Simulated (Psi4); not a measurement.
# revPBE/def2-TZVP run of SiH3Br (SMILES [SiH3]Br)

What is the vertical ionisation energy of SiH3Br at revPBE/def2-TZVP? 

Program for the calculation: Psi4 1.11.

10 further runs of the same task are left out: 6 that didn't finish, 4 set aside as unsound or not needed.

**What is known from experiment.**

All values here refer to gaseous SiH₃Br and are taken from reference compilations.

Microwave spectroscopy gives the Si–Br bond length. One compilation lists 2.210 Å [4]; another lists 2.209 Å [3], an old value that is labelled as an equilibrium length but is probably an effective one. An effective length includes zero-point motion and would normally exceed the minimum-energy distance by a few thousandths of an ångström, more than the difference between the two entries.

Four of the molecule's six fundamentals, all from vibrational spectroscopy, are given here. The two Si–H stretches nearly coincide, with the symmetric ν₁ (a₁) at 2200 cm⁻¹ and the degenerate ν₄ (e) at 2196 cm⁻¹ [2]. The symmetric SiH₃ deformation ν₂ (a₁) lies at 930 cm⁻¹, and the Si–Br stretch ν₃ (a₁) at 430 cm⁻¹ [2]. These are observed transitions, not harmonic frequencies. Anharmonicity matters most for the Si–H stretches, whose harmonic wavenumbers lie higher by roughly 80 cm⁻¹, far more than the separation of ν₁ and ν₄.

Gas-phase measurement of the electric dipole moment gives a total of 1.33 ± 0.03 D [1].

Photoelectron spectroscopy of the gas gives a Si 2p binding energy of 108.0 eV [5], quoted as one energy for the 2p level as a whole.

Sources

[1] a printed reference work, on gas-phase electric dipole moments of inorganic molecules
[2] a printed reference work, on vibrational frequencies of small polyatomic molecules
[3] a printed reference work, on microwave rotational spectra and molecular bond lengths
[4] a printed reference work, on gas-phase molecular structures of inorganic molecules
[5] a printed reference work, on core-level binding energies from photoelectron spectroscopy

This is context; the session makes no direct comparison.

**1. Starting point**

The species is SiH3Br (5 atoms), meant as a singlet with charge 0. SMILES: `[SiH3]Br`. The coordinates come from a PBE0-D4/def2-TZVP relaxation.

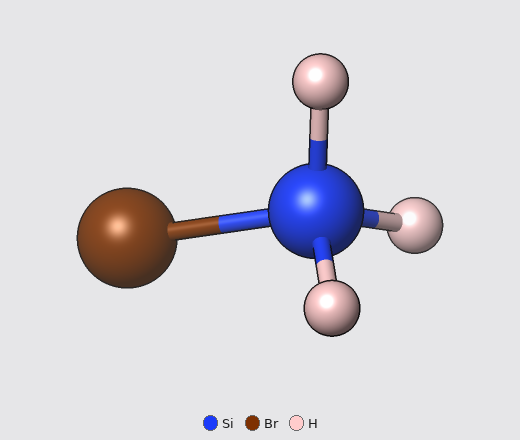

Viewed from a chosen angle; silicon blue, bromine brown, hydrogen pink.

**2. Energy and forces at revPBE/def2-TZVP**

calc.in

```
memory 2.2 GB

molecule mol {
  0 1
  Si    -0.147420     0.056100    -0.043220
  Br     1.853020    -0.705130     0.543250
  H     -1.064550    -0.105170     1.107850
  H     -0.625550    -0.731350    -1.202270
  H     -0.015510     1.485560    -0.405610
  units angstrom
  symmetry c1
  no_reorient
  no_com
}

set globals {
  basis def2-TZVP
  reference rks
  puream true
  e_convergence 1e-09
  d_convergence 1e-08
  scf_type pk
  dft_radial_points 99
  dft_spherical_points 590
}

gradient("revpbe")
```

On the command line:

```sh
psi4 calc.in calc.out -n 1
```

calc.out:

```text
[...]
  Running in c1 symmetry.
[...]
  Nuclear repulsion =  150.830234135502508
[...]
  Multiplicity = 1
[...]
  Nalpha       = 26
  Nbeta        = 26
[...]
    Number of basis functions: 103
[...]
   @RKS iter   1: -2864.81466034815048   -1.21819e+00   1.57601e-02 DIIS/ADIIS
[...]
   @RKS iter  10: -2865.21154434300797   -1.50067e-11   9.35296e-09 DIIS
[...]
    Orbital Energies [Eh]
    ---------------------
    Doubly Occupied:
       1A   -481.035157     2A    -65.452151     3A    -61.816227
       4A    -55.720633     5A    -55.718036     6A    -55.718036
       7A     -8.412854     8A     -6.285141     9A     -6.277243
      10A     -6.277243    11A     -5.087824    12A     -3.494964
      13A     -3.490874    14A     -3.490874    15A     -2.485595
      16A     -2.483394    17A     -2.483394    18A     -2.477521
      19A     -2.477520    20A     -0.713151    21A     -0.496320
      22A     -0.337792    23A     -0.337790    24A     -0.336264
      25A     -0.263506    26A     -0.263506
[...]
  @RKS Final Energy: -2865.21154434300797
   => Energetics <=
    Nuclear Repulsion Energy =            150.8302341355025078
    One-Electron Energy =               -4285.7682694096229170
    Two-Electron Energy =                1382.7900839471485597
    DFT Exchange-Correlation Energy =    -113.0635930160366627
    Empirical Dispersion Energy =           0.0000000000000000
    VV10 Nonlocal Energy =                  0.0000000000000000
    Total Energy =                      -2865.2115443430079722
[...]
 Multipole Moments:
 ------------------------------------------------------------------------------------
     Multipole            Electronic (a.u.)      Nuclear  (a.u.)        Total (a.u.)
 ------------------------------------------------------------------------------------
 L = 1.  Multiply by 2.5417464519 to convert [e a0] to [Debye]
 Dipole X            :       -115.8509588          115.4362069           -0.4147518
 Dipole Y            :         44.0847192          -43.9268917            0.1578276
 Dipole Z            :        -33.9640216           33.8424249           -0.1215967
 Magnitude           :                                                    0.4601243
[...]
  -Total Gradient:
     Atom            X                  Y                   Z
    ------   -----------------  -----------------  -----------------
       1        0.002102641625    -0.000799858656     0.000615171508
       2       -0.006816681007     0.002593979191    -0.001998724798
       3        0.002900283691     0.000265197418    -0.002958952697
       4        0.001723603581     0.001945434780     0.003239858679
       5        0.000086367937    -0.004003727492     0.001101956171
[...]
```

Wall time 29 s (1 thread of Intel Xeon Platinum 8259CL at 2.50GHz (Skylake/Cascade Lake), shared host); peak memory 1.1 GiB.

**3. The doublet cation**

calc.in

```
memory 2.2 GB

molecule {
  1 2
  Si    -0.147420     0.056100    -0.043220
  Br     1.853020    -0.705130     0.543250
  H     -1.064550    -0.105170     1.107850
  H     -0.625550    -0.731350    -1.202270
  H     -0.015510     1.485560    -0.405610
  symmetry c1
}

set globals {
  basis                   def2-TZVP
  reference               uks
  puream                  true
  e_convergence           1e-09
  d_convergence           1e-06
  scf_type                pk
  dft_radial_points       99
  dft_spherical_points    590
  maxiter                 100
  soscf                   true
  soscf_start_convergence 0.001
}

gradient('revpbe')
```

On the command line:

```sh
psi4 -n 1 calc.in calc.out
```

calc.out:

```text
[...]
  Running in c1 symmetry.
[...]
  Nuclear repulsion =  150.830234135502508
[...]
  Multiplicity = 2
[...]
  Nalpha       = 26
  Nbeta        = 25
[...]
    Number of basis functions: 103
[...]
   @UKS iter   1: -2864.51945584025361   -9.22983e-01   1.45130e-02 ADIIS/DIIS
[...]
   @UKS iter  34: -2864.82321247953359   -8.27640e-10   2.42204e-07 SOKS, nmicro=conv
[...]
   @S^2 Observed:                7.531486017E-01
[...]
    Orbital Energies [Eh]
    ---------------------
    Alpha Occupied:
       1A   -481.342045     2A    -65.689634     3A    -62.121037
       4A    -56.027282     5A    -56.024196     6A    -56.021434
       7A     -8.717042     8A     -6.592020     9A     -6.584449
      10A     -6.576082    11A     -5.326255    12A     -3.734002
      13A     -3.730253    14A     -3.727628    15A     -2.792893
      16A     -2.791955    17A     -2.785709    18A     -2.779968
      19A     -2.779081    20A     -1.005234    21A     -0.738103
      22A     -0.601259    23A     -0.591803    24A     -0.569636
      25A     -0.548272    26A     -0.518835
    Alpha Virtual:
[...]
  @UKS Final Energy: -2864.82321247953359
   => Energetics <=
    Nuclear Repulsion Energy =            150.8302341355025078
    One-Electron Energy =               -4271.3024923888915509
    Two-Electron Energy =                1368.4040922516860519
    DFT Exchange-Correlation Energy =    -112.7550464778310868
    Empirical Dispersion Energy =           0.0000000000000000
    VV10 Nonlocal Energy =                  0.0000000000000000
    Total Energy =                      -2864.8232124795335949
[...]
 Multipole Moments:
 ------------------------------------------------------------------------------------
     Multipole            Electronic (a.u.)      Nuclear  (a.u.)        Total (a.u.)
 ------------------------------------------------------------------------------------
 L = 1.  Multiply by 2.5417464519 to convert [e a0] to [Debye]
 Dipole X            :          8.8718077          -10.0739417           -1.2021340
 Dipole Y            :         -3.4711440            3.8334458            0.3623018
 Dipole Z            :          2.4978696           -2.9533757           -0.4555061
 Magnitude           :                                                    1.3356177
[...]
  -Total Gradient:
     Atom            X                  Y                   Z
    ------   -----------------  -----------------  -----------------
       1        0.017650196261    -0.022028635316    -0.011096620970
       2       -0.012906882082     0.007046185834    -0.001510479654
       3        0.001447407172     0.007399791278    -0.004852296796
       4       -0.000303792338     0.011302901411     0.011725502212
       5       -0.005890583171    -0.003719311248     0.005733388212
[...]
```

Wall time 8.6 min (1 thread of Intel Xeon Platinum 8259CL at 2.50GHz (Skylake/Cascade Lake), shared host); peak memory 1.1 GiB.

**4. Summary of results**

Level: revPBE/def2-TZVP.

```
                                          quantity           value
                      singlet SiH3Br: total energy  -2865.21154 Eh
                     singlet SiH3Br: dipole moment          1.17 D
                       singlet SiH3Br: HOMO energy        -7.17 eV
                       singlet SiH3Br: LUMO energy        -1.13 eV
                     singlet SiH3Br: HOMO–LUMO gap         6.04 eV
          singlet SiH3Br: largest force on an atom      0.389 eV/Å
                      doublet cation: total energy  -2864.82321 Eh
doublet cation: HOMO energy (highest over α and β)       -13.88 eV
 doublet cation: LUMO energy (lowest over α and β)       -13.88 eV
                              doublet cation: ⟨S²⟩           0.753
          doublet cation: largest force on an atom      1.560 eV/Å
vertical ionisation energy (to the doublet cation)       10.567 eV
```

**Reading.** Removing an electron at fixed nuclei costs 10.57 eV (1020 kJ/mol). The largest force (singlet SiH3Br) is 0.39 eV/Å: the shape isn't a stationary point for this species at this level. −ε(HOMO) before ionisation, 7.17 eV, is 3.40 eV below this ionisation energy.
